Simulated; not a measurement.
**SiCl2 (SMILES Cl[Si]Cl) at BLYP/cc-pVTZ**

Aim: the vertical singlet–triplet gap of SiCl2 at BLYP/cc-pVTZ, from 2 runs. 

The results are computed with an electronic-structure code.

37 further runs of the same task are left out: 1 that didn't finish, 36 set aside as unsound or not needed.

**What is known from experiment.**

Dichlorosilylene is a bent triatomic molecule with a singlet ground state, ¹A₁. The properties below are for the gas and are quoted from reference works.

Spectroscopy gives a ground-state Si–Cl bond length r₀ of 2.068 Å and a Cl–Si–Cl angle of 101.5° [4]. The r₀ length includes zero-point motion and should exceed the equilibrium length of a static calculation by a few thousandths of an ångström. The symmetric stretch ν₁ lies at 521.6 cm⁻¹ and the bend ν₂ at 200.6 cm⁻¹ [4].

The origin T₀₀ of the transition from the ground state to the excited ¹B₁ state is at 30013.5 cm⁻¹ [4], about 3.7 eV. In the excited state the bond shortens to 2.032 Å and the angle opens to 123.4° [4]. Because the angle changes by 21.9°, a vertical excitation energy calculated at the ground-state geometry lies above T₀₀; the closer counterpart is the energy difference between the two relaxed states, corrected for their zero-point energies. Laser-induced fluorescence detects the molecule in silicon chloride or chlorine plasmas with excitation at 320 nm [5]. That photon energy is about 0.15 eV above the origin, so the wavelength does not mark the origin itself.

For the standard enthalpy of formation of the gas, one compilation lists −171 ± 3 kJ/mol from mass spectrometry, −167 kJ/mol from tensimetric work and −163 ± 2 kJ/mol from flow, static and equilibrium measurements [1]. Other compiled values are −169 ± 3 kJ/mol at 298 K [3] and −165.64 kJ/mol [2]. These values span 8 kJ/mol, and the stated error ranges of the two extremes do not overlap. They can expose a gross error in a calculated enthalpy but are not a fine test.

Sources

[1] a printed reference work, on structures and heats of formation of silylenes
[2] a printed reference work, on thermochemical and exergy tables of inorganic chemicals
[3] a printed reference work, on enthalpies of formation of free radicals
[4] a printed reference work, on spectroscopy of triatomic heavy carbene analogs
[5] a printed reference work, on laser-induced fluorescence detection of plasma species

The runs below aren't set against these values.

## (1) The system as given

SiCl2 has 3 atoms, charge 0, and is taken as a singlet. SMILES: `Cl[Si]Cl`. Geometry: relaxed at PBE0-D4/def2-TZVP.

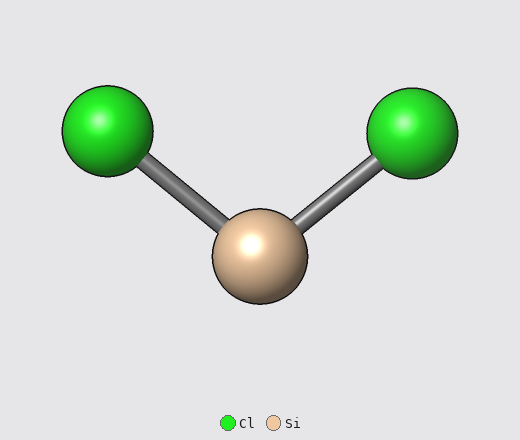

The structure, seen from a chosen angle (chlorine green, silicon light orange).

## (2) The energy at BLYP/cc-pVTZ

The input, molecule.yaml:

```yaml
crystal:
  periodic: [false, false, false]
  atoms:
    - symbol: Cl
      position_ang: [0.293800, 1.603800, 0.338000]
    - symbol: Si
      position_ang: [-0.770100, -0.010400, -0.422000]
    - symbol: Cl
      position_ang: [0.476300, -1.593400, 0.084000]
basis:
  gaussian:
    orbitals: cc-pVTZ
accuracy: high
hamiltonian:
  xc: {name: BLYP}
output:
  orbitals: {seedname: orbitals}
```

Started as:

```
$ dft run molecule.yaml --threads 1 --pin off --max-ram 3480MiB --events-out events.jsonl --progress --plain --runs-dir runs
```

Log:

```text
Warning: RAYON_NUM_THREADS=1 ignored (pool sized by the plan → 1); use --threads N
Functional definition: BLYP
  name "BLYP"
  parameter beta = 0.0042
  parameter a = 0.04918
  parameter b = 0.132
  parameter c = 0.2533
  parameter d = 0.349
  exchange = b88_x(beta = beta)
  correlation = lyp_c(a = a, b = b, c = c, d = d)
1569 factors; integrals over basis functions are off by at most 3.2e-9 eV
mean field evaluation 1: about -32925.2348 eV, gradient 1.8e1 eV
mean field evaluation 2: about -32924.1100 eV, gradient 2.8e1 eV
mean field evaluation 4: about -32926.0760 eV, gradient 1.4e0 eV
mean field evaluation 8: about -32926.0798 eV, gradient 2.8e-2 eV
mean field evaluation 16: about -32926.0798 eV, gradient 4.0e-7 eV
mean field -32926.07980601 eV, -1210.0111147723 hartree, gradient 1.1e-8 eV, S^2 0.000000; 0 other end points of the search recorded, 0 dependent functions left out
reference -32926.07984589 eV, -1210.0111162381 hartree; 24, 24 occupied and 78, 78 virtual orbitals, 1569 factors
Total energy: -32926.07984589 eV, -1210.0111162381 hartree
```

Wall time 6.3 s (1 thread of Arm Neoverse V1, shared host); peak memory 0.21 GiB.

## (3) The triplet, same level

The input, job.yaml:

```yaml
crystal:
  periodic: [false, false, false]
  atoms:
    - {symbol: Cl, position_ang: [0.293800, 1.603800, 0.338000]}
    - {symbol: Si, position_ang: [-0.770100, -0.010400, -0.422000]}
    - {symbol: Cl, position_ang: [0.476300, -1.593400, 0.084000]}
basis:
  gaussian: {orbitals: cc-pVTZ}
magnetization: {spin_polarized: true, initial_magnetization: 2}
hamiltonian: {xc: {name: BLYP}}
accuracy: high
output: {orbitals: {seedname: orbitals}}
```

Started as:

```
$ dft run job.yaml --threads 1 --pin off --max-ram 3480MiB --events-out events.jsonl --progress --plain --runs-dir runs
```

Log:

```text
Warning: RAYON_NUM_THREADS=1 ignored (pool sized by the plan → 1); use --threads N
Functional definition: BLYP
  name "BLYP"
  parameter beta = 0.0042
  parameter a = 0.04918
  parameter b = 0.132
  parameter c = 0.2533
  parameter d = 0.349
  exchange = b88_x(beta = beta)
  correlation = lyp_c(a = a, b = b, c = c, d = d)
1569 factors; integrals over basis functions are off by at most 3.2e-9 eV
mean field evaluation 1: about -32922.8596 eV, gradient 1.1e1 eV
mean field evaluation 2: about -32922.1882 eV, gradient 1.6e1 eV
mean field evaluation 4: about -32923.5672 eV, gradient 9.6e-1 eV
mean field evaluation 8: about -32923.5714 eV, gradient 2.9e-2 eV
mean field evaluation 16: about -32923.5714 eV, gradient 3.9e-6 eV
mean field evaluation 32: about -32923.5714 eV, gradient 1.7e-3 eV
mean field -32923.57141220 eV, -1209.9189330003 hartree, gradient 1.4e-8 eV, S^2 2.002261; 4 other end points of the search recorded, 0 dependent functions left out
reference -32923.57145307 eV, -1209.9189345019 hartree; 25, 23 occupied and 77, 79 virtual orbitals, 1569 factors
Total energy: -32923.57145307 eV, -1209.9189345019 hartree
```

Wall time 20 s (1 thread of Arm Neoverse V1, shared host); peak memory 0.26 GiB.

## (4) What came out

At BLYP/cc-pVTZ:

| quantity | value |
| --- | --- |
| singlet: total energy | -1210.01112 Eh |
| singlet: HOMO energy | -6.51 eV |
| singlet: LUMO energy | -3.47 eV |
| singlet: HOMO–LUMO gap | 3.04 eV |
| triplet: total energy | -1209.91893 Eh |
| triplet: HOMO energy (highest over α and β) | -4.05 eV |
| triplet: ⟨S²⟩ | 2.002 |
| vertical energy of the triplet above the singlet | 2.508 eV |

What this shows: At this shape the triplet lies 2.51 eV (242 kJ/mol) above the singlet.
